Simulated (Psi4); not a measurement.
**Cu2 (SMILES [Cu][Cu]) at TPSS/def2-SVPD**

Aim: the energy change on altering one bond length of Cu2 at TPSS/def2-SVPD, from 2 runs. 

Program for the calculation: Psi4 1.11.

15 further runs of the same task are left out: 15 that didn't finish.

**What is known from experiment.**

The values below describe the free Cu₂ molecule and are all taken from reference works. The spectroscopic constants refer to its ¹Σg⁺ ground state.

Supersonic beam spectroscopy, applied to dimers in a jet, gives a first ionisation potential of 7.894 ± 0.015 eV [2]. A second compilation lists 7.90 eV [1], the same within that uncertainty. The jet work also gives a harmonic stretching frequency of 266.1 cm⁻¹ [2]. Compiled spectroscopic data put ωe at 266.4 cm⁻¹ [6], while another value from gas-phase spectroscopy is 264.55 cm⁻¹ [3]. These three frequencies span just under 2 cm⁻¹.

Optical spectroscopy of the gas-phase dimer gives an equilibrium bond length of 2.220 Å [2]. A compiled distance of 4.19 a.u. [7] agrees with this to within 0.01 Å. Another compilation has 2.21 Å [6], slightly below the usual 2.22 Å and possibly truncated, so 2.220 Å is the better reference.

High-temperature mass spectrometry gives a dissociation energy D₀ of 2.04 eV, corrected to 0 K with partition functions [3]. Compiled bond energies of 46 kcal/mol [4] and 45 ± 2 kcal/mol [5] correspond to about 2.0 eV, and the mass-spectrometric result lies right at the upper limit of the range quoted for the latter. A well depth Dₑ calculated with fixed nuclei should be compared with D₀ only after subtracting the zero-point energy of the stretch, about 0.02 eV.

Thermochemical tables give a standard enthalpy of formation of 484.2 kJ/mol for the gaseous dimer [8]. This is measured from solid copper, so it combines the cost of vaporising two atoms with the energy regained when they bind, and is not itself a bond energy.

Sources

[1] a printed reference work, on ionic radii, ionisation potentials and electron affinities
[2] a printed reference work, on bond lengths and energies of transition metal dimers
[3] a printed reference work, on spectroscopic constants of transition-metal dimer molecules
[4] a printed reference work, on lone pairs, electronegativity and diatomic bond energies
[5] a printed reference work, on relativistic effects in heavy metal hydrides and dimers
[6] a printed reference work, on molecular orbitals and spectroscopic parameters of dimers
[7] a printed reference work, on real-space finite-difference calculations of diatomic molecules
[8] a printed reference work, on standard thermodynamic properties of inorganic substances

This is context; the session makes no direct comparison.

## 1. The system as given

The species is Cu2 (2 atoms), meant as a singlet with charge 0. SMILES: `[Cu][Cu]`. The bond length is the measured one.

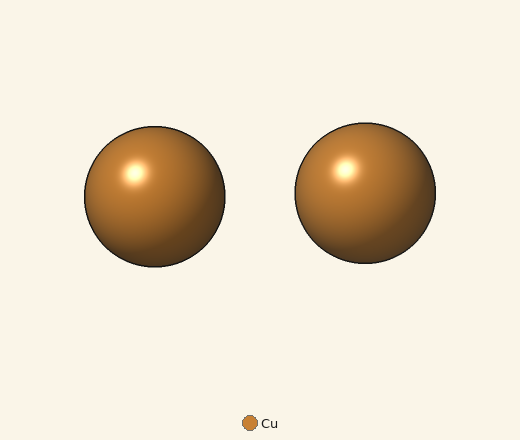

The structure, seen from a chosen angle (copper orange).

## 2. Energy and forces at TPSS/def2-SVPD

Contents of job.py:

```python
import psi4

psi4.set_memory('1600 MB')
psi4.set_num_threads(1)
psi4.core.set_output_file('cu2.out', False)

geom = psi4.geometry("""
Cu     0.000000     0.000000     0.000000
Cu     0.000000     0.000000     2.219700
symmetry c1
""")

options = {'basis': 'def2-SVPD', 'puream': True, 'e_convergence': 1e-09, 'd_convergence': 1e-08, 'scf_type': 'pk', 'dft_radial_points': 99, 'dft_spherical_points': 590}
psi4.set_options(options)

e_tot, wfn = psi4.gradient('tpss', molecule=geom, return_wfn=True)
psi4.oeprop(wfn, 'DIPOLE', 'MAYER_INDICES', 'LOWDIN_CHARGES')
print('gradient / Eh bohr^-1')
print(e_tot.np.round(6))
print(f'energy = {wfn.energy():.10f} Eh')
```

Run with:

```
$ python job.py
```

cu2.out, cut to the lines that bear on the results:

```text
[...]
  Running in c1 symmetry.
[...]
  Nuclear repulsion =  200.494676836270656
[...]
  Multiplicity = 1
[...]
  Nalpha       = 29
  Nbeta        = 29
[...]
    Number of basis functions: 68
[...]
   @RKS iter   1: -3276.28012832691684   -3.60993e-01   4.37750e-02 DIIS/ADIIS
[...]
   @RKS iter  12: -3280.60470019071863   -1.13687e-11   3.33922e-09 DIIS
[...]
    Orbital Energies [Eh]
    ---------------------
    Doubly Occupied:
       1A   -322.067286     2A   -322.067257     3A    -38.370605
       4A    -38.370579     5A    -33.605293     6A    -33.605290
       7A    -33.602148     8A    -33.602148     9A    -33.602128
      10A    -33.602128    11A     -4.096114    12A     -4.095471
      13A     -2.617846    14A     -2.612718    15A     -2.606036
      16A     -2.606036    17A     -2.605539    18A     -2.605539
      19A     -0.205047    20A     -0.176217    21A     -0.176217
      22A     -0.164191    23A     -0.152879    24A     -0.152879
      25A     -0.146435    26A     -0.146435    27A     -0.143583
      28A     -0.143583    29A     -0.143494
[...]
  @RKS Final Energy: -3280.60470019071863
   => Energetics <=
    Nuclear Repulsion Energy =            200.4946768362706564
    One-Electron Energy =               -4974.9294001350135659
    Two-Electron Energy =                1628.2212613915596648
    DFT Exchange-Correlation Energy =    -134.3912382835357278
    Empirical Dispersion Energy =           0.0000000000000000
    VV10 Nonlocal Energy =                  0.0000000000000000
    Total Energy =                      -3280.6047001907186313
[...]
  -Total Gradient:
     Atom            X                  Y                   Z
    ------   -----------------  -----------------  -----------------
       1       -0.000000000001     0.000000000002    -0.005650661071
       2       -0.000000000001     0.000000000000     0.005650661071
[...]
 Multipole Moments:
 ------------------------------------------------------------------------------------
     Multipole            Electronic (a.u.)      Nuclear  (a.u.)        Total (a.u.)
 ------------------------------------------------------------------------------------
 L = 1.  Multiply by 2.5417464519 to convert [e a0] to [Debye]
 Dipole X            :         -0.0000000            0.0000000           -0.0000000
 Dipole Y            :          0.0000000            0.0000000            0.0000000
 Dipole Z            :         -0.0000006            0.0000000           -0.0000006
 Magnitude           :                                                    0.0000006
[...]
```

The script printed:

```text
gradient / Eh bohr^-1
[[-0.        0.       -0.005651]
 [-0.        0.        0.005651]]
energy = -3280.6047001907 Eh
```

It took 9.6 s on 1 thread of Intel Xeon Platinum 8488C (Sapphire Rapids), shared host; peak memory 0.65 GiB.

## 3. The distorted shape

Contents of cu2.json:

```json
{
 "schema_name": "qcschema_input",
 "schema_version": 1,
 "molecule": {
  "schema_name": "qcschema_molecule",
  "schema_version": 2,
  "symbols": ["Cu", "Cu"],
  "geometry": [0.0, 0.0, -3.35577565, 0.0, 0.0, 4.19462508],
  "molecular_charge": 0,
  "molecular_multiplicity": 1,
  "fix_symmetry": "c1"
 },
 "driver": "gradient",
 "model": {
  "method": "tpss",
  "basis": "def2-SVPD"
 },
 "keywords": {
  "puream": true,
  "e_convergence": 1e-09,
  "d_convergence": 1e-08,
  "scf_type": "pk",
  "dft_radial_points": 99,
  "dft_spherical_points": 590,
  "scf_properties": ["MAYER_INDICES", "WIBERG_LOWDIN_INDICES", "MULLIKEN_CHARGES"]
 }
}
```

Run with:

```
$ psi4 --qcschema cu2.json -n 1 --memory 1600MB
```

stdout, cut to the lines that bear on the results:

```text
[...]
  Running in c1 symmetry.
[...]
  Nuclear repulsion =  111.384816524831010
[...]
  Multiplicity = 1
[...]
  Nalpha       = 29
  Nbeta        = 29
[...]
    Number of basis functions: 68
[...]
   @RKS iter   1: -3276.36779658792739   -1.18251e+00   4.24615e-02 ADIIS/DIIS
[...]
   @RKS iter  14: -3280.51810210260419   -5.45697e-12   3.71642e-09 DIIS
[...]
  @RKS Final Energy: -3280.51810210260419
   => Energetics <=
    Nuclear Repulsion Energy =            111.3848165248310096
    One-Electron Energy =               -4797.8299016370510799
    Two-Electron Energy =                1540.3388032778002525
    DFT Exchange-Correlation Energy =    -134.4118202681843002
    Empirical Dispersion Energy =           0.0000000000000000
    VV10 Nonlocal Energy =                  0.0000000000000000
    Total Energy =                      -3280.5181021026041890
[...]
 Multipole Moments:
 ------------------------------------------------------------------------------------
     Multipole            Electronic (a.u.)      Nuclear  (a.u.)        Total (a.u.)
 ------------------------------------------------------------------------------------
 L = 1.  Multiply by 2.5417464519 to convert [e a0] to [Debye]
 Dipole X            :          0.0000000            0.0000000            0.0000000
 Dipole Y            :          0.0000000            0.0000000            0.0000000
 Dipole Z            :          0.0000005            0.0000000            0.0000005
 Magnitude           :                                                    0.0000005
[...]
  Mulliken Charges: (a.u.)
   Center  Symbol    Alpha    Beta     Spin     Total
       1    CU    14.50000 14.50000  0.00000 -0.00000
       2    CU    14.50000 14.50000  0.00000  0.00000
   Total alpha = 29.00000, Total beta = 29.00000, Total charge = -0.00000
  Mayer Bond Indices:
[...]
  -Total Gradient:
     Atom            X                  Y                   Z
    ------   -----------------  -----------------  -----------------
       1        0.000000000000     0.000000000001    -0.015290475113
       2       -0.000000000000     0.000000000001     0.015290475114
[...]
```

The result, in JSON:

```text
{
 "driver": "gradient",
 "model": {
  "method": "tpss",
  "basis": "def2-SVPD"
 },
 "success": true,
 "return_result": [1.384124336909825e-13, 7.733935655633622e-13, -0.015290475113079929, -3.912715009516744e-13, 9.614756530036547e-13, 0.015290475113622717],
 "properties": {
  "calcinfo_nbasis": 68,
  "calcinfo_nmo": 68,
  "calcinfo_nalpha": 29,
  "calcinfo_nbeta": 29,
  "calcinfo_natom": 2,
  "nuclear_repulsion_energy": 111.38481652483101,
  "return_energy": -3280.518102102604,
  "return_gradient": [1.384124336909825e-13, 7.733935655633622e-13, -0.015290475113079929, -3.912715009516744e-13, 9.614756530036547e-13, 0.015290475113622717],
  "scf_one_electron_energy": -4797.829901637051,
  "scf_two_electron_energy": 1540.3388032778003,
  "scf_xc_energy": -134.4118202681843,
  "scf_dipole_moment": [4.602558181018682e-14, 4.532784964225483e-14, 5.19453374536738e-07],
  "scf_total_energy": -3280.518102102604,
  "scf_total_gradient": [1.384124336909825e-13, 7.733935655633622e-13, -0.015290475113079929, -3.912715009516744e-13, 9.614756530036547e-13, 0.015290475113622717],
  "scf_iterations": 14
 }
}
```

Wall time 9 s (1 thread of Intel Xeon Platinum 8488C (Sapphire Rapids), shared host); peak memory 0.59 GiB.

## 4. Results

Level: TPSS/def2-SVPD.

| quantity | value |
| --- | --- |
| first shape: total energy | -3280.60470 Eh |
| first shape: dipole moment | 0.00 D |
| first shape: HOMO energy | -3.90 eV |
| first shape: LUMO energy | -2.41 eV |
| first shape: HOMO–LUMO gap | 1.49 eV |
| first shape: largest force on an atom | 0.291 eV/Å |
| distorted shape: total energy | -3280.51810 Eh |
| distorted shape: dipole moment | 0.00 D |
| distorted shape: HOMO energy | -3.75 eV |
| distorted shape: LUMO energy | -3.28 eV |
| distorted shape: HOMO–LUMO gap | 0.46 eV |
| distorted shape: largest force on an atom | 0.786 eV/Å |
| energy change with the Cu1–Cu2 bond stretched from 2.220 to 3.995 Å | 2.356 eV |

What this shows: One bond (distorted shape) is far stretched, which a spin-restricted single reference describes badly; a broken-symmetry solution may lie lower. With the Cu1–Cu2 bond stretched from 2.220 to 3.995 Å the energy rises by 2.36 eV (227 kJ/mol). The first shape isn't relaxed at this level, so the change isn't measured from a minimum. A restricted reference can't describe the breaking bond well at this length. The largest force (first shape) is 0.29 eV/Å: the shape isn't a stationary point for this species at this level.
